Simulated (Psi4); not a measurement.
**CrCl2O2 (SMILES [O]=[Cr](=[O])([Cl])[Cl]): levels of theory compared**

Aim: a comparison of 5 runs (B3LYP/def2-SVP, BHLYP/def2-SVP, BLYP/def2-SVP, M06-L/def2-SVP, SVWN5/def2-SVP) of CrCl2O2. 

Program for the calculation: Psi4 1.11.

2 further runs of the same task are left out: 2 that didn't finish.

**Experimental background.**

All values here refer to the gas-phase molecule and come from reference works, so they suit a general check of a calculation better than a fine test.

The compiled enthalpy of formation from the elements is −127.68 kcal/mol at 0 K and −128.6 kcal/mol at 298.15 K [1]. The 0 K value is the closer counterpart of a calculated reaction energy, but it includes zero-point motion, which makes it less negative than a static result by roughly 1–2 kcal/mol.

Photoelectron spectroscopy gives ionisations from ligand np orbitals (chlorine 3p and oxygen 2p) at 12.73, 13.8, 14.2 and 14.8 eV [2]. The first ionisation energy of the molecule is usually put near 12 eV, so none of these four should be taken for it.

In the electronic spectrum, two bands are assigned to charge transfer from ligand np orbitals into chromium 3d π* orbitals, with maxima at 3.04 and 4.21 eV [2]. A second compilation, drawing on work of 1968, describes the absorption as a continuum with peaks at 400 and 290 nm [3], or about 3.1 and 4.3 eV. The two descriptions differ by less than 0.1 eV for either feature. These are positions of maximum absorption, to be compared with vertical excitation energies that carry appreciable intensity, and not with the onset of absorption or with the lowest excited state.

The electric dipole moment is listed as 0.47 D [4]. It is small because the contributions of the Cr–O and Cr–Cl bonds largely cancel in the near-tetrahedral molecule.

Sources

[1] a printed reference work, on standard thermodynamic properties of inorganic substances
[2] a printed reference work, on electronic spectra of transition-metal halide and oxide molecules
[3] a printed reference work, on UV-visible absorption of metal halide vapours
[4] a printed reference work, on dipole moments and liquid properties of inorganic substances

This is context; the session makes no direct comparison.

**1. The structure to begin with**

CrCl2O2 has 5 atoms, charge 0, and is taken as a singlet. As SMILES, `[O]=[Cr](=[O])([Cl])[Cl]`. One bond was lengthened or shortened from a relaxed shape.

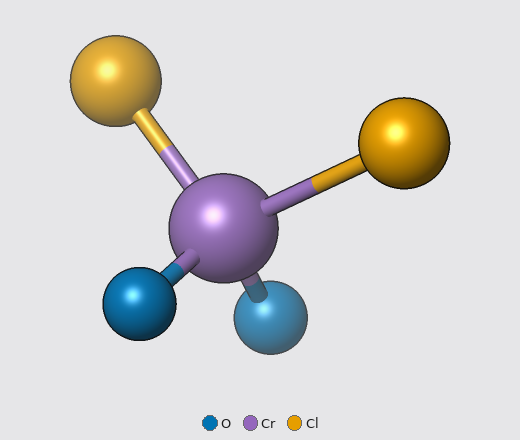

The structure, seen from a chosen angle (oxygen blue, chromium purple, chlorine amber).

**2. Energy and gradient at B3LYP/def2-SVP (run 1)**

The input, job.inp:

```
memory 2200 mb

molecule {
  0 1
  O      0.301690    -0.323635     1.690922
  Cr     0.005790    -0.352455     0.183802
  O      0.865580    -1.442885    -0.473128
  Cl    -2.029050    -0.797105    -0.116448
  Cl     0.564460     1.795340    -0.781470
  symmetry c1
}

set globals {
  basis                def2-SVP
  puream               true
  e_convergence        1e-09
  d_convergence        1e-08
  scf_type             pk
  dft_radial_points    99
  dft_spherical_points 590
}

gradient('b3lyp')
```

The run is started by

```sh
$ psi4 job.inp job.out -n 1
```

job.out:

```text
[...]
  Running in c1 symmetry.
[...]
  Nuclear repulsion =  470.913786066602768
[...]
  Multiplicity = 1
[...]
  Nalpha       = 37
  Nbeta        = 37
[...]
    Number of basis functions: 95
[...]
   @RKS iter   1: -2109.36336783455681    4.80344e+00   3.84760e-02 DIIS/ADIIS
[...]
   @RKS iter  19: -2114.88097999993533   -1.13687e-11   8.43736e-09 DIIS
[...]
    Orbital Energies [Eh]
    ---------------------
    Doubly Occupied:
       1A   -216.011256     2A   -101.552024     3A   -101.516445
       4A    -24.993914     5A    -21.293351     6A    -21.292224
       7A    -21.291768     8A    -19.247429     9A    -19.247427
      10A     -9.507258    11A     -9.467564    12A     -7.272956
      13A     -7.268760    14A     -7.266704    15A     -7.234748
      16A     -7.228596    17A     -7.227194    18A     -3.091150
      19A     -2.049168    20A     -2.038610    21A     -2.023357
      22A     -0.987925    23A     -0.975905    24A     -0.852947
      25A     -0.801802    26A     -0.505864    27A     -0.499080
      28A     -0.475429    29A     -0.463174    30A     -0.455320
      31A     -0.422822    32A     -0.389323    33A     -0.380721
      34A     -0.377374    35A     -0.358919    36A     -0.326524
[...]
  @RKS Final Energy: -2114.88097999993533
   => Energetics <=
    Nuclear Repulsion Energy =            470.9137860666027677
    One-Electron Energy =               -3848.3290291279922712
    Two-Electron Energy =                1360.8689041372169868
    DFT Exchange-Correlation Energy =     -98.3346410757626472
    Empirical Dispersion Energy =           0.0000000000000000
    VV10 Nonlocal Energy =                  0.0000000000000000
    Total Energy =                      -2114.8809799999353345
[...]
 Multipole Moments:
 ------------------------------------------------------------------------------------
     Multipole            Electronic (a.u.)      Nuclear  (a.u.)        Total (a.u.)
 ------------------------------------------------------------------------------------
 L = 1.  Multiply by 2.5417464519 to convert [e a0] to [Debye]
 Dipole X            :         -0.5108779            0.1629053           -0.3479726
 Dipole Y            :         -0.2202458           -0.0300049           -0.2502507
 Dipole Z            :         -0.0191748            0.0579559            0.0387811
 Magnitude           :                                                    0.4303653
[...]
  -Total Gradient:
     Atom            X                  Y                   Z
    ------   -----------------  -----------------  -----------------
       1       -0.000867784788    -0.000912195414     0.000710706794
       2       -0.013436954275    -0.042140925257     0.018306101065
       3       -0.000679645638    -0.001281000157     0.000008793971
       4        0.004611994816     0.000964996979     0.000702435059
       5        0.010346464502     0.043388521367    -0.019744825853
[...]
```

Run time: 26 s. Hardware: 1 thread of Intel Xeon Platinum 8259CL at 2.50GHz (Skylake/Cascade Lake), shared host; peak memory 0.92 GiB.

**3. Energy and forces at BHLYP/def2-SVP (run 2)**

The input, input.dat:

```
memory 2200 MB

molecule {
  0 1
  O      0.301690    -0.323635     1.690922
  Cr     0.005790    -0.352455     0.183802
  O      0.865580    -1.442885    -0.473128
  Cl    -2.029050    -0.797105    -0.116448
  Cl     0.564460     1.795340    -0.781470
  units angstrom
  symmetry c1
}

set {
  basis def2-SVP
  puream true
  e_convergence 1e-09
  d_convergence 1e-08
  scf_type pk
  dft_radial_points 99
  dft_spherical_points 590
}

result, w = gradient("bhhlyp", return_wfn=True)
oeprop(w, "MULLIKEN_CHARGES", "QUADRUPOLE", "WIBERG_LOWDIN_INDICES")
```

The run is started by

```sh
$ psi4 -i input.dat -o output.dat -n 1
```

output.dat, cut to the lines that bear on the results:

```text
[...]
  Running in c1 symmetry.
[...]
  Nuclear repulsion =  470.913786066602768
[...]
  Multiplicity = 1
[...]
  Nalpha       = 37
  Nbeta        = 37
[...]
    Number of basis functions: 95
[...]
   @RKS iter   1: -2114.28628004028724   -6.73692e-01   8.30569e-03 ADIIS/DIIS
[...]
   @RKS iter  19: -2114.59329942391878   -4.54747e-13   4.52993e-09 DIIS
[...]
  @RKS Final Energy: -2114.59329942391878
   => Energetics <=
    Nuclear Repulsion Energy =            470.9137860666027677
    One-Electron Energy =               -3846.5808196466382469
    Two-Electron Energy =                1323.6080075502757154
    DFT Exchange-Correlation Energy =     -62.5342733941589231
    Empirical Dispersion Energy =           0.0000000000000000
    VV10 Nonlocal Energy =                  0.0000000000000000
    Total Energy =                      -2114.5932994239183245
[...]
  -Total Gradient:
     Atom            X                  Y                   Z
    ------   -----------------  -----------------  -----------------
       1        0.007150557300    -0.000246181000     0.043399292177
       2       -0.038683290820    -0.015723766760    -0.001936164653
       3        0.023316485881    -0.032329396887    -0.018623116439
       4       -0.003363699377    -0.000771762745    -0.000477554332
       5        0.011562866181     0.049082859244    -0.022372986265
[...]
 Multipole Moments:
 ------------------------------------------------------------------------------------
     Multipole            Electronic (a.u.)      Nuclear  (a.u.)        Total (a.u.)
 ------------------------------------------------------------------------------------
 L = 1.  Multiply by 2.5417464519 to convert [e a0] to [Debye]
 Dipole X            :         -0.5157844            0.1629053           -0.3528791
 Dipole Y            :         -0.2714139           -0.0300049           -0.3014188
 Dipole Z            :          0.0060132            0.0579559            0.0639691
 Magnitude           :                                                    0.4684752
 L = 2.  Multiply by 1.3450342976 to convert [e a0^2] to [Debye ang]
 Quadrupole XX       :       -319.6389573          281.8123622          -37.8265951
 Quadrupole XY       :       -116.7366083          116.8811079            0.1444996
[...]
  Mulliken Charges: (a.u.)
   Center  Symbol    Alpha    Beta     Spin     Total
[...]
```

Run time: 25 s. Hardware: 1 thread of Intel Xeon Platinum 8259CL at 2.50GHz (Skylake/Cascade Lake), shared host; peak memory 0.92 GiB.

Runs 3 to 4 aren't shown in full; the table further down has their settings and results.

**4. Energy and gradient at SVWN5/def2-SVP (run 5)**

The input, run.py:

```python
import psi4

psi4.set_memory(2200000000)
psi4.set_num_threads(1)
psi4.core.set_output_file('psi4.out', False)

m = psi4.geometry("""
O      0.57011147    -0.61158151     3.19537948
Cr     0.01094151    -0.66604342     0.34733544
O      1.63570914    -2.72665748    -0.89408234
Cl    -3.83434879    -1.50631014    -0.22005483
Cl     1.06667481     3.39270090    -1.47676427
units au
symmetry c1
no_reorient
no_com
""")

psi4.set_options({
    'basis': 'def2-SVP',
    'puream': True,
    'e_convergence': 1e-09,
    'd_convergence': 1e-08,
    'scf_type': 'pk',
    'dft_radial_points': 99,
    'dft_spherical_points': 590,
})

energy_value, wavefunction = psi4.gradient('scf', dft_functional={"name": "SVWN5", "x_functionals": {"LDA_X": {}}, "c_functionals": {"LDA_C_VWN": {}}}, molecule=m, return_wfn=True)
psi4.oeprop(wavefunction, 'QUADRUPOLE', 'DIPOLE', 'WIBERG_LOWDIN_INDICES')
print('gradient / Eh bohr^-1')
print(energy_value.np.round(6))
print(f'energy = {wavefunction.energy():.10f} Eh')
```

The run is started by

```sh
$ python run.py
```

psi4.out, cut to the lines that bear on the results:

```text
[...]
  Running in c1 symmetry.
[...]
  Nuclear repulsion =  470.913786430412358
[...]
  Multiplicity = 1
[...]
  Nalpha       = 37
  Nbeta        = 37
[...]
    Number of basis functions: 95
[...]
   @RKS iter   1: -2098.04323506418996    1.01219e+01   4.65904e-02 DIIS/ADIIS
[...]
   @RKS iter  22: -2108.68212261585313   -1.81899e-12   4.62801e-09 DIIS
[...]
  @RKS Final Energy: -2108.68212261585313
   => Energetics <=
    Nuclear Repulsion Energy =            470.9137864304123582
    One-Electron Energy =               -3848.8691349437476674
    Two-Electron Energy =                1384.9999831912548416
    DFT Exchange-Correlation Energy =    -115.7267572937730051
    Empirical Dispersion Energy =           0.0000000000000000
    VV10 Nonlocal Energy =                  0.0000000000000000
    Total Energy =                      -2108.6821226158531317
[...]
  -Total Gradient:
     Atom            X                  Y                   Z
    ------   -----------------  -----------------  -----------------
       1       -0.000587758279    -0.000468568870     0.000204934929
       2       -0.003712290211    -0.047475807726     0.023599380577
       3       -0.000535861508    -0.000566900234     0.000026121070
       4       -0.007547105685    -0.001523776308    -0.001178682352
       5        0.012343826156     0.050081745463    -0.022686115881
[...]
 Multipole Moments:
 ------------------------------------------------------------------------------------
     Multipole            Electronic (a.u.)      Nuclear  (a.u.)        Total (a.u.)
 ------------------------------------------------------------------------------------
 L = 1.  Multiply by 2.5417464519 to convert [e a0] to [Debye]
 Dipole X            :         28.7822932          -29.1412965           -0.3590033
 Dipole Y            :         10.4509853          -10.6223111           -0.1713258
 Dipole Z            :          2.0945815           -2.0994970           -0.0049155
 Magnitude           :                                                    0.3978191
 L = 2.  Multiply by 1.3450342976 to convert [e a0^2] to [Debye ang]
 Quadrupole XX       :       -329.8076678          293.2878835          -36.5197843
 Quadrupole XY       :       -120.4858672          121.0642538            0.5783866
[...]
```

The script printed:

```text
gradient / Eh bohr^-1
[[-5.8800e-04 -4.6900e-04  2.0500e-04]
 [-3.7120e-03 -4.7476e-02  2.3599e-02]
 [-5.3600e-04 -5.6700e-04  2.6000e-05]
 [-7.5470e-03 -1.5240e-03 -1.1790e-03]
 [ 1.2344e-02  5.0082e-02 -2.2686e-02]]
energy = -2108.6821226159 Eh
```

Wall time 21 s (1 thread of Intel Xeon Platinum 8259CL at 2.50GHz (Skylake/Cascade Lake), shared host); peak memory 0.52 GiB.

**5. The series**

```csv
run,level,task,energy (Eh),dipole moment (D),HOMO energy (eV),LUMO energy (eV),wall time
1,B3LYP/def2-SVP,gradient,-2114.880980,1.09,-8.83,-5.66,26 s
2,BHLYP/def2-SVP,gradient,-2114.593299,1.19,-10.44,-4.75,25 s
3,BLYP/def2-SVP,gradient,-2114.941283,0.99,-7.48,-5.80,26 s
4,M06-L/def2-SVP,energy,-2114.836533,1.06,-8.16,-6.40,45 s
5,SVWN5/def2-SVP,gradient,-2108.682123,1.01,-7.86,-6.18,21 s
```

**6. Outcome**

| quantity | value |
| --- | --- |
| run 5: total energy | -2108.68212 Eh |
| run 5: dipole moment | 1.01 D |
| run 5: HOMO energy | -7.86 eV |
| run 5: LUMO energy | -6.18 eV |
| run 5: HOMO–LUMO gap | 1.68 eV |
| run 5: largest force on an atom | 2.898 eV/Å |

The dipole moment (its size) runs from 0.99 D (BLYP/def2-SVP) to 1.19 D (BHLYP/def2-SVP). The HOMO–LUMO gap runs from 1.68 eV (SVWN5/def2-SVP) to 5.68 eV (BHLYP/def2-SVP). Totals of different functionals can't be ranked against each other. All runs together took 2.4 min, the longest 45 s.
